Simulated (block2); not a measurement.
**F2 (fluorine): a chain of runs**

Wanted: the energy (singlet F2, DMRG-CASCI(10 orbitals)/aug-cc-pVDZ), then the energy (triplet F2, DMRG-CASCI(10 orbitals)/aug-cc-pVDZ) of F2. 

The results are computed with block2 0.5.4.

5 further runs of the same task are left out: 2 that didn't finish, 3 set aside as unsound or not needed.

**What is known from experiment.**

The values below, for gaseous F₂ in its electronic ground state, are compiled in reference works and serve as a guide rather than as fine tests. The bond dissociation energy is given as 37.8 kcal/mol at 298 K [1], 156 kJ/mol [3] and 1.66 eV [2]. The last exceeds the usual zero-kelvin value of 1.60 eV by about the zero-point energy. A static calculation without spin–orbit coupling gives a well deeper than the zero-kelvin dissociation energy by about 0.09 eV: some 0.06 eV is zero-point energy, and 0.03 eV comes from the spin–orbit lowering of the two separated atoms. The dissociation enthalpy at 298 K lies about 0.04 eV above the zero-kelvin value.

The equilibrium bond length is 1.4119 Å from Raman spectroscopy [4], also listed as 1.41 Å [2]. An old value of 1.435 Å [5] is too long. The rotational constant, 0.89 cm⁻¹ [9], agrees with the shorter distance; the longer one would give about 0.86 cm⁻¹.

For the stretching vibration, the harmonic constant is 916.6 cm⁻¹ [2], and this is the number to set beside a harmonic calculation. An older value of 892 cm⁻¹ [8] lies near the observed fundamental, which anharmonicity places some 20 cm⁻¹ below the harmonic constant.

The first ionisation energy is 15.686 eV [2] or, rounded, 15.7 eV [6]; an old value of 15.83 eV [7] is high against the usual 15.7 eV. The electron affinity is 2.96 eV [10], an older value slightly below the usual 3.0–3.1 eV. It is to be compared with a calculation in which the anion is relaxed to its own, much longer bond length. The polarizability volume is 1.3 Å³ [11], a rounded older value.

Sources

[1] a printed reference work, on bond dissociation energies of gaseous molecules
[2] a printed reference work, on atomic polarizabilities and spectroscopic constants of diatomic molecules
[3] a printed reference work, on preparation and properties of halogen fluorides
[4] a printed reference work, on bond lengths and angles of gas-phase inorganic molecules
[5] a printed reference work, on semiempirical orbital calculations compared with observed diatomic molecules
[6] a printed reference work, on Hartree-Fock wave functions of diatomic molecules
[7] a printed reference work, on ionisation energies of atoms and small molecules
[8] a printed reference work, on real-space finite-difference calculations of diatomic molecules
[9] a printed reference work, on rotational energy levels and spectroscopy of linear molecules
[10] a printed reference work, on molecular dipole moments, polarizabilities and electron affinities
[11] a printed reference work, on intermolecular forces, dipole moments and molecular polarizabilities

The runs below aren't set against these values.

## Step 1: Starting point

The species is F2 (2 atoms), meant as a singlet with charge 0. SMILES: `FF`. Geometry: relaxed at PBE0-D4/def2-TZVP.

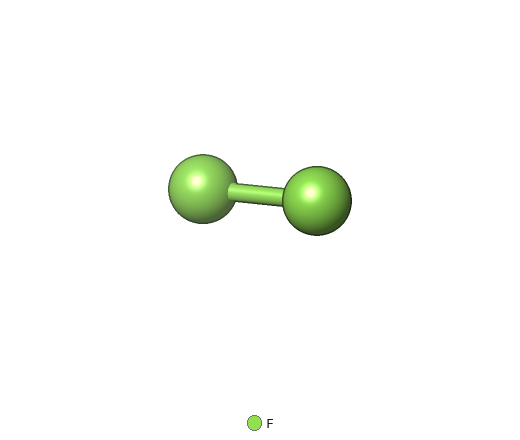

Viewed from a chosen angle; fluorine green.

## Step 2: A single-point energy at DMRG-CASCI(10 orbitals)/aug-cc-pVDZ (start occupation bias 0.2) (run 1)

make_fcidump.py

```python
from pyscf import ao2mo, cc, gto, mcscf, scf
from pyscf.tools import fcidump

mol = gto.M(atom=[
    ("F", (-0.583900, 0.212400, -0.295000)),
    ("F", (0.583900, -0.212400, 0.295000)),
], basis="aug-cc-pvdz", verbose=3, max_memory=2000)
print("nao: %d" % (mol.nao))
mf = scf.RHF(mol)
mf.conv_tol = 1e-10
mf.max_cycle = 200
mf.kernel()
if not mf.converged:
    mf = mf.newton().run(mf.mo_coeff, mf.mo_occ)
print(f"E(HF): {mf.e_tot:.10f}")
# CCSD natural orbitals
occ_no, mo = mcscf.addons.make_natural_orbitals(cc.CCSD(mf, frozen=2).run())
mf.mo_coeff = mo
# FCIDUMP for the DMRG program
cas = mcscf.CASCI(mf, 10, 10)
h1, ecore = cas.get_h1eff()
fcidump.from_integrals("FCIDUMP", h1, cas.get_h2eff(), 10, 10, nuc=ecore, ms=0)
# exact diagonalisation in the same space
ci = mcscf.CASCI(mf, 10, (5, 5))
ci.fix_spin_(ss=0)
ci.fcisolver.conv_tol = 1e-10
ci.fcisolver.max_cycle = 200
ci.kernel()
print("exact diagonalisation: %.10f" % (ci.e_tot))
```

input.conf

```
sym c1
orbitals FCIDUMP
nelec 10
spin 0
irrep 1
occ 2 2 2 2 2 0 0 0 0 0
cbias 0.2
schedule
0 50 1E-08 1E-04
4 100 1E-08 1E-05
7 100 1E-09 0.0
end
maxiter 13
sweep_tol 1E-07
noreorder
mem 2g
num_thrds 1
prefix ./tmp
outputlevel 2
onepdm
```

Launch:

```console
$ python make_fcidump.py && block2main input.conf
```

Standard output:

```text
$ python make_fcidump.py
nao: 46
converged SCF energy = -198.702019770737
E(HF): -198.7020197707
E(CCSD) = -199.1327699896504  E_corr = -0.4307502189129512
CASCI E = -198.879679268826  E(CI) = -33.8183050086635  S^2 = 0.0000000
exact diagonalisation: -198.8796792688

$ block2main input.conf

[... 64 lines left out ...]
 --> Site =    4-   5 .. Mmps =   50 Ndav =   8 E =   -198.8244653991 Error = 2.79e-05 FLOPS = 2.88e+09 Tdav = 0.04 T = 0.06
[... 32 lines left out ...]
 --> Site =    1-   2 .. Mmps =   10 Ndav =   1 E =   -198.8776286017 Error = 0.00e+00 FLOPS = 7.68e+08 Tdav = 0.00 T = 0.01
[... 23 lines left out ...]
 <-- Site =    1-   2 .. Mmps =   50 Ndav =   1 E =   -198.8776887233 Error = 9.39e-11 FLOPS = 8.00e+08 Tdav = 0.00 T = 0.01
[... 32 lines left out ...]
 <-- Site =    4-   5 .. Mmps =  100 Ndav =   6 E =   -198.8796266568 Error = 7.74e-05 FLOPS = 4.31e+09 Tdav = 0.14 T = 0.20
[... 32 lines left out ...]
 <-- Site =    7-   8 .. Mmps =   10 Ndav =   1 E =   -198.8791790145 Error = 0.00e+00 FLOPS = 1.21e+09 Tdav = 0.00 T = 0.01
[... 23 lines left out ...]
 --> Site =    7-   8 .. Mmps =   10 Ndav =   1 E =   -198.8791792998 Error = 2.10e-18 FLOPS = 5.61e+08 Tdav = 0.00 T = 0.01
[... 32 lines left out ...]
 --> Site =    4-   5 .. Mmps =  100 Ndav =   7 E =   -198.8796040694 Error = 7.24e-05 FLOPS = 4.13e+09 Tdav = 0.13 T = 0.16
[... 45 lines left out ...]
 <-- Site =    5-   6 .. Nterms =            9 Error =  0.000000000000/ 0.000000000000 FLOPS = 2.41e+09 Tmult = 0.00 T = 0.00
 <-- Site =    4-   5 .. Nterms =           11 Error =  0.000000000000/ 0.000000000000 FLOPS = 3.42e+09 Tmult = 0.00 T = 0.01
 <-- Site =    3-   4 .. Nterms =           13 Error =  0.000000000000/ 0.000000000000 FLOPS = 2.23e+09 Tmult = 0.00 T = 0.01
 <-- Site =    2-   3 .. Nterms =           15 Error =  0.000000000000/ 0.000000000000 FLOPS = 1.38e+09 Tmult = 0.00 T = 0.01
 <-- Site =    1-   2 .. Nterms =           17 Error =  0.000000000000/ 0.000000000000 FLOPS = 1.05e+09 Tmult = 0.00 T = 0.01
 <-- Site =    0-   1 .. Nterms =           19 Error =  0.000000000000/ 0.000000000000 FLOPS = 5.72e+08 Tmult = 0.00 T = 0.00
[... 7 lines left out ...]
NPDM Sorting | Nsites =    10 | Nmaxops =  2 | DotSite = 2 | SymbolFree = T | Compressed = T | LowMem = F | Mem = 800 B
 Site =     0 ..  T = 0.000
 Site =     1 ..  T = 0.000
 Site =     2 ..  T = 0.000
 Site =     3 ..  T = 0.000
 Site =     4 ..  T = 0.000
 Site =     5 ..  T = 0.000
 Site =     6 ..  T = 0.000
 Site =     7 ..  T = 0.000
 Site =     8 ..  T = 0.000
Ttotal =      0.000

DMRG OCC =   1.990 1.990 1.982 1.982 1.910 0.095 0.016 0.016 0.010 0.010
```

Wall time 6.2 s (1 thread of Arm Neoverse V2, shared host); peak memory 0.18 GiB.

## Step 3: The triplet: a single-point energy at DMRG-CASCI(10 orbitals)/aug-cc-pVDZ (run 7)

prepare.py

```python
from pyscf import ao2mo, cc, gto, mcscf, scf
from pyscf.tools import fcidump

mol = gto.M(atom="""
F     -0.583900     0.212400    -0.295000
F      0.583900    -0.212400     0.295000
""", basis="aug-cc-pvdz", charge=0, spin=2, verbose=3, max_memory=2000)
print("basis functions = %d" % (mol.nao))
mf = scf.ROHF(mol)
mf.conv_tol = 1e-10
mf.max_cycle = 200
mf.kernel()
if not mf.converged:
    mf = mf.newton().run(mf.mo_coeff, mf.mo_occ)
print("reference energy = %.10f" % (mf.e_tot))
# CCSD natural orbitals
occ_no, mo = mcscf.addons.make_natural_orbitals(cc.CCSD(mf.to_uhf(), frozen=2).run())
mf.mo_coeff = mo
# write the integrals of the correlated orbitals
cas = mcscf.CASCI(mf, 10, 10)
h1, ecore = cas.get_h1eff()
fcidump.from_integrals("FCIDUMP", h1, cas.get_h2eff(), 10, 10, nuc=ecore, ms=2)
# FCI check
ci = mcscf.CASCI(mf, 10, (6, 4))
ci.fix_spin_(ss=2)
ci.fcisolver.conv_tol = 1e-10
ci.fcisolver.max_cycle = 200
ci.kernel()
print(f"exact diagonalisation = {ci.e_tot:.10f}")
```

dmrg.conf

```
sym c1
orbitals FCIDUMP
nelec 10
spin 2
irrep 1
schedule
0 50 1E-08 1E-04
2 100 1E-08 1E-05
4 100 1E-09 0.0
end
maxiter 10
sweep_tol 1E-07
noreorder
mem 1g
num_thrds 1
prefix ./tmp
outputlevel 2
```

Launch:

```console
$ python prepare.py && block2main dmrg.conf
```

Standard output:

```text
$ python prepare.py
basis functions = 46
converged SCF energy = -198.561949617614
reference energy = -198.5619496176
E(UCCSD) = -198.9940245198376  E_corr = -0.432074902223971
CASCI E = -198.703230725699  E(CI) = -33.6202942899033  S^2 = 2.0000000
exact diagonalisation = -198.7032307257

$ block2main dmrg.conf

[... 62 lines left out ...]
 --> Site =    5-   6 .. Mmps =   50 Ndav =   9 E =   -198.6805655982 Error = 3.81e-05 FLOPS = 1.85e+09 Tdav = 0.04 T = 0.07
[... 16 lines left out ...]
 <-- Site =    4-   5 .. Mmps =   50 Ndav =  12 E =   -198.6887103837 Error = 1.53e-04 FLOPS = 2.92e+09 Tdav = 0.21 T = 0.25
[... 16 lines left out ...]
 --> Site =    3-   4 .. Mmps =  100 Ndav =   6 E =   -198.6986571596 Error = 0.00e+00 FLOPS = 2.29e+09 Tdav = 0.02 T = 0.04
[... 16 lines left out ...]
 <-- Site =    6-   7 .. Mmps =   31 Ndav =   2 E =   -198.7027481071 Error = 0.00e+00 FLOPS = 2.05e+09 Tdav = 0.01 T = 0.02
[... 16 lines left out ...]
 --> Site =    1-   2 .. Mmps =   10 Ndav =   1 E =   -198.7028223107 Error = 0.00e+00 FLOPS = 1.40e+09 Tdav = 0.00 T = 0.01
[... 16 lines left out ...]
 <-- Site =    8-   9 .. Mmps =    3 Ndav =   1 E =   -198.7028765310 Error = 0.00e+00 FLOPS = 1.28e+08 Tdav = 0.00 T = 0.00
[... 2 lines left out ...]
 <-- Site =    5-   6 .. Mmps =  100 Ndav =   5 E =   -198.7029253079 Error = 1.12e-13 FLOPS = 3.06e+09 Tdav = 0.08 T = 0.10
 <-- Site =    4-   5 .. Mmps =  100 Ndav =   6 E =   -198.7032118118 Error = 4.41e-05 FLOPS = 4.25e+09 Tdav = 0.49 T = 0.53
 <-- Site =    3-   4 .. Mmps =  100 Ndav =   5 E =   -198.7029580517 Error = 2.04e-05 FLOPS = 3.15e+09 Tdav = 0.08 T = 0.10
 <-- Site =    2-   3 .. Mmps =   53 Ndav =   4 E =   -198.7028480545 Error = 1.22e-16 FLOPS = 2.22e+09 Tdav = 0.01 T = 0.03
 <-- Site =    1-   2 .. Mmps =   16 Ndav =   1 E =   -198.7028480545 Error = 1.00e-17 FLOPS = 1.06e+09 Tdav = 0.00 T = 0.01
 <-- Site =    0-   1 .. Mmps =    4 Ndav =   1 E =   -198.7028480545 Error = 1.51e-19 FLOPS = 1.09e+08 Tdav = 0.00 T = 0.00
[... 8 lines left out ...]
Final canonical form =  CRRRRRRRRR 0
DMRG Energy = -198.703211811805147
```

It took 12 s on 1 thread of Arm Neoverse V2, shared host; peak memory 0.27 GiB.

## Step 4: Summary of results

| quantity | value |
| --- | --- |
| run 1, DMRG-CASCI(10 orbitals)/aug-cc-pVDZ: total energy | -198.87960 Eh |
| triplet: total energy | -198.70321 Eh |
